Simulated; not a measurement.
**AlO (oxoaluminum) at 6 levels**

Aim: a comparison of 6 runs (U-wB97X/3-21G, UBLYP/6-31G, UPBE0/6-31G, RPA@PBE/3-21G, UMP2/3-21G, UCCSD(T)/6-31G) of AlO (oxoaluminum). 

Program for the calculation: unnamed code.

74 further runs of the same task are left out: 3 that didn't finish, 71 set aside as unsound or not needed.

**What is known from experiment.**

Q: How long is the bond?
A: A compiled value for the doublet Σ ground state is 1.6176 Å [4].

Q: What is known of its rotation and vibration?
A: For ²⁷Al¹⁶O in its ²Σ⁺ ground state, the compiled equilibrium rotational constant B_e is 0.6413856 cm⁻¹ [5]. The harmonic wavenumber ω_e is given as 979.49 cm⁻¹ [5] and 979.2 cm⁻¹ [1]. Both are harmonic constants, to be set beside a harmonic calculation; anharmonicity puts the observed fundamental lower by roughly 14 cm⁻¹.

Q: How strong is the bond?
A: Compiled spectroscopic data give D₀ = 4.23 × 10⁴ cm⁻¹, counted from the ground vibrational state [1]; this is about 5.2 eV. Two older compiled values lie on either side, at 106 kcal/mol (about 4.6 eV) [2] and 5.98 eV [3]. The first is preferred, since later determinations fall near 5.3 eV and the older two miss them widely.

Q: What separates D₀ from a calculated well depth?
A: Zero-point energy makes the well depth larger than D₀ by about 0.06 eV. A calculation without spin-orbit coupling adds roughly 0.02 eV more, because it misses the lowering of the separated atoms.

Q: What is the enthalpy of formation?
A: Compiled values for the gas are 91.2 kJ/mol [6] and 83.68 kJ/mol [7]. Both are old, and later evaluations are lower, near 67 kJ/mol.

Sources

[1] a printed reference work, on spectroscopic constants of ground-state diatomic molecules
[2] a printed reference work, on flame atomization and dissociation of metal compounds
[3] a printed reference work, on flame emission and atomic absorption spectrometry
[4] a printed reference work, on bond properties of heteronuclear diatomic molecules
[5] a printed reference work, on spectroscopic constants of diatomic molecules
[6] a printed reference work, on standard thermodynamic properties of inorganic substances
[7] a printed reference work, on thermochemical data of aluminium and boron compounds

This is context; the session makes no direct comparison.

## 1. Starting point

AlO: 2 atoms, total charge 0, spin state doublet. SMILES: `[O]=[Al]`. The Al2–O1 distance was set to 3.140 Å, away from the relaxed value.

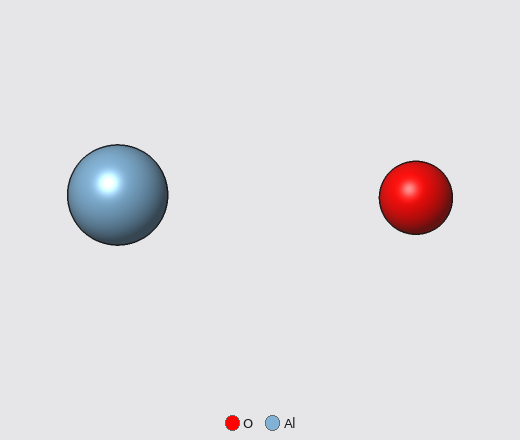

Viewed from a chosen angle; oxygen red, aluminium light blue.

## 2. The energy at U-wB97X/3-21G (run 1)

The input, molecule.yaml:

```yaml
crystal:
  periodic: [false, false, false]
  atoms:
    - {symbol: O, position_ang: [0.000000, 0.000000, -1.570050]}
    - {symbol: Al, position_ang: [0.000000, 0.000000, 1.570050]}
basis:
  gaussian:
    orbitals: 3-21G.json
magnetization:
  spin_polarized: true
  initial_magnetization: 1
hamiltonian:
  xc: {name: wB97X}
accuracy: high
```

The basis set 3-21G is read from a file made from the Basis Set Exchange's data (not shown).

Command:

```
$ dft run molecule.yaml --threads 1 --pin off --max-ram 2610MiB --events-out events.jsonl --progress --plain --runs-dir runs
```

Log:

```text
Warning: RAYON_NUM_THREADS=1 ignored (pool sized by the plan → 1); use --threads N
Functional definition: wB97X
  name "wB97X"
  parameter omega = 0.3/bohr
  parameter cx = 0.157706
  parameter cx1 = 0.726479
  parameter cx2 = 1.04760
  parameter cx3 = -5.70635
  parameter cx4 = 13.2794
  parameter css1 = -4.33879
  parameter css2 = 18.2308
  parameter css3 = -31.7430
  parameter css4 = 17.2901
  parameter cos1 = 2.37031
  parameter cos2 = -11.3995
  parameter cos3 = 6.58405
  parameter cos4 = -3.78132
  exchange = spin_sum(e_x_unif_sr(omega)*poly(b97_u_x, 1 - cx, cx1, cx2, cx3, cx4)) + cx*exact_x_sr(omega)
      + exact_x_lr(omega)
  correlation = spin_sum(e_c_pw_same_spin*poly(b97_u_same, 1, css1, css2, css3, css4))
      + integral(e_c_pw_opposite_spin*poly(b97_u_opposite, 1, cos1, cos2, cos3, cos4))
384 factors; integrals over basis functions are off by at most 4.8e-9 eV
150 factors; integrals over basis functions are off by at most 1.5e-9 eV
mean field evaluation 1: about -8580.7873 eV, gradient 3.7e1 eV
mean field evaluation 2: about -8417.1466 eV, gradient 8.9e1 eV
mean field evaluation 4: about -8587.0595 eV, gradient 1.4e1 eV
mean field evaluation 8: about -8588.7478 eV, gradient 2.9e0 eV
mean field evaluation 16: about -8589.6543 eV, gradient 2.6e-1 eV
mean field evaluation 32: about -8589.1522 eV, gradient 6.1e0 eV
mean field evaluation 64: about -8590.1182 eV, gradient 1.4e-7 eV
mean field evaluation 96: about -8589.7399 eV, gradient 4.8e-1 eV
mean field -8590.11818614 eV, -315.6810207493 hartree, gradient 7.5e-9 eV, S^2 1.337680; 7 other end points of the search recorded, 0 dependent functions left out
reference -8590.11818494 eV, -315.6810207054 hartree; 11, 10 occupied and 11, 12 virtual orbitals, 384 factors
Total energy: -8590.11818494 eV, -315.6810207054 hartree
```

Wall time 13 s (1 thread of AMD EPYC 9R45 (Zen 5), shared host); peak memory 0.31 GiB.

## 3. The energy at UBLYP/6-31G (run 2)

The input, job.yaml:

```yaml
crystal:
  periodic: [false, false, false]
  atoms:
    - {symbol: O, position_ang: [0.000000, 0.000000, -1.570050]}
    - {symbol: Al, position_ang: [0.000000, 0.000000, 1.570050]}
basis:
  gaussian:
    orbitals: 6-31G
magnetization:
  spin_polarized: true
  initial_magnetization: 1
hamiltonian:
  xc: {name: BLYP}
accuracy: high
```

Command:

```
$ dft run job.yaml --threads 1 --pin off --max-ram 2610MiB --events-out events.jsonl --progress --plain --runs-dir runs
```

Log, shortened:

```text
Warning: RAYON_NUM_THREADS=1 ignored (pool sized by the plan → 1); use --threads N
Functional definition: BLYP
  name "BLYP"
[...]
387 factors; integrals over basis functions are off by at most 3.1e-9 eV
[...]
mean field -8638.50080156 eV, -317.4590490711 hartree, gradient 2.6e-8 eV, S^2 0.971425; 6 other end points of the search recorded, 0 dependent functions left out
reference -8638.50083786 eV, -317.4590504051 hartree; 11, 10 occupied and 11, 12 virtual orbitals, 387 factors
Total energy: -8638.50083786 eV, -317.4590504051 hartree
```

Run time: 2.8 s. Hardware: 1 thread of AMD EPYC 9R45 (Zen 5), shared host.

Runs 3 to 5 aren't shown in full; the table further down has their settings and results.

## 4. The energy at UCCSD(T)/6-31G (run 6)

The input, molecule.yaml:

```yaml
crystal:
  periodic: [false, false, false]
  atoms:
    - {symbol: O, position_ang: [0.000000, 0.000000, -1.570050]}
    - {symbol: Al, position_ang: [0.000000, 0.000000, 1.570050]}
basis:
  gaussian: {orbitals: 6-31G}
correlation: {method: ccsd_t, frozen_orbitals: {Al: 5, O: 1}}
scf: {omitted_lower_state_checks: [cluster_reference, increment]}
magnetization: {spin_polarized: true, initial_magnetization: 1}
accuracy: high
```

Command:

```
$ dft run molecule.yaml --threads 1 --pin off --max-ram 2610MiB --events-out events.jsonl --progress --plain --runs-dir runs
```

Log:

```text
Warning: RAYON_NUM_THREADS=1 ignored (pool sized by the plan → 1); use --threads N
[... 28 lines left out ...]
6 core orbitals not correlated: weight in the atoms' cores, before any rotation towards them, 1.000 or more for the frozen orbitals, at most 0.000 for the correlated occupied ones
[... 65 lines left out ...]
Total energy: -8619.21030409 eV, -316.7501363649 hartree
Checks for a lower state left out: cluster_reference, increment
```

Wall time 0.64 s (1 thread of AMD EPYC 9R45 (Zen 5), shared host).

## 5. All runs side by side

```
run           level  frozen core orbitals  energy (Eh)   ⟨S²⟩  wall time
  1   U-wB97X/3-21G                     –  -315.681021  1.338       13 s
  2     UBLYP/6-31G                     –  -317.459050  0.971      2.8 s
  3     UPBE0/6-31G                     –  -317.249178  1.146        2 s
  4   RPA@PBE/3-21G                     6  -315.135832  1.080      2.8 s
  5      UMP2/3-21G                     6  -315.018462  1.744      0.5 s
  6  UCCSD(T)/6-31G                     6  -316.750136  1.632     0.64 s
```

## 6. What came out

```
                                          quantity          value
                               run 6: total energy  -316.75014 Eh
run 6: correlation energy (6 core orbitals frozen)     -113.3 mEh
                             run 6: (T) correction      -3.33 mEh
          run 6: ⟨S²⟩ of the reference determinant          1.632
                              run 6: T1 diagnostic          0.109
```

What this shows: Totals of different functionals can't be ranked against each other. Spin contamination of the reference: run 5 ⟨S²⟩ = 1.74, run 6 ⟨S²⟩ = 1.63, run 1 ⟨S²⟩ = 1.34, run 3 ⟨S²⟩ = 1.15, run 4 ⟨S²⟩ = 1.08, run 2 ⟨S²⟩ = 0.97. Where it is this large, the reference is a mixture of spin states, and values that rest on it are in doubt. All runs together took 22 s, the longest 13 s.
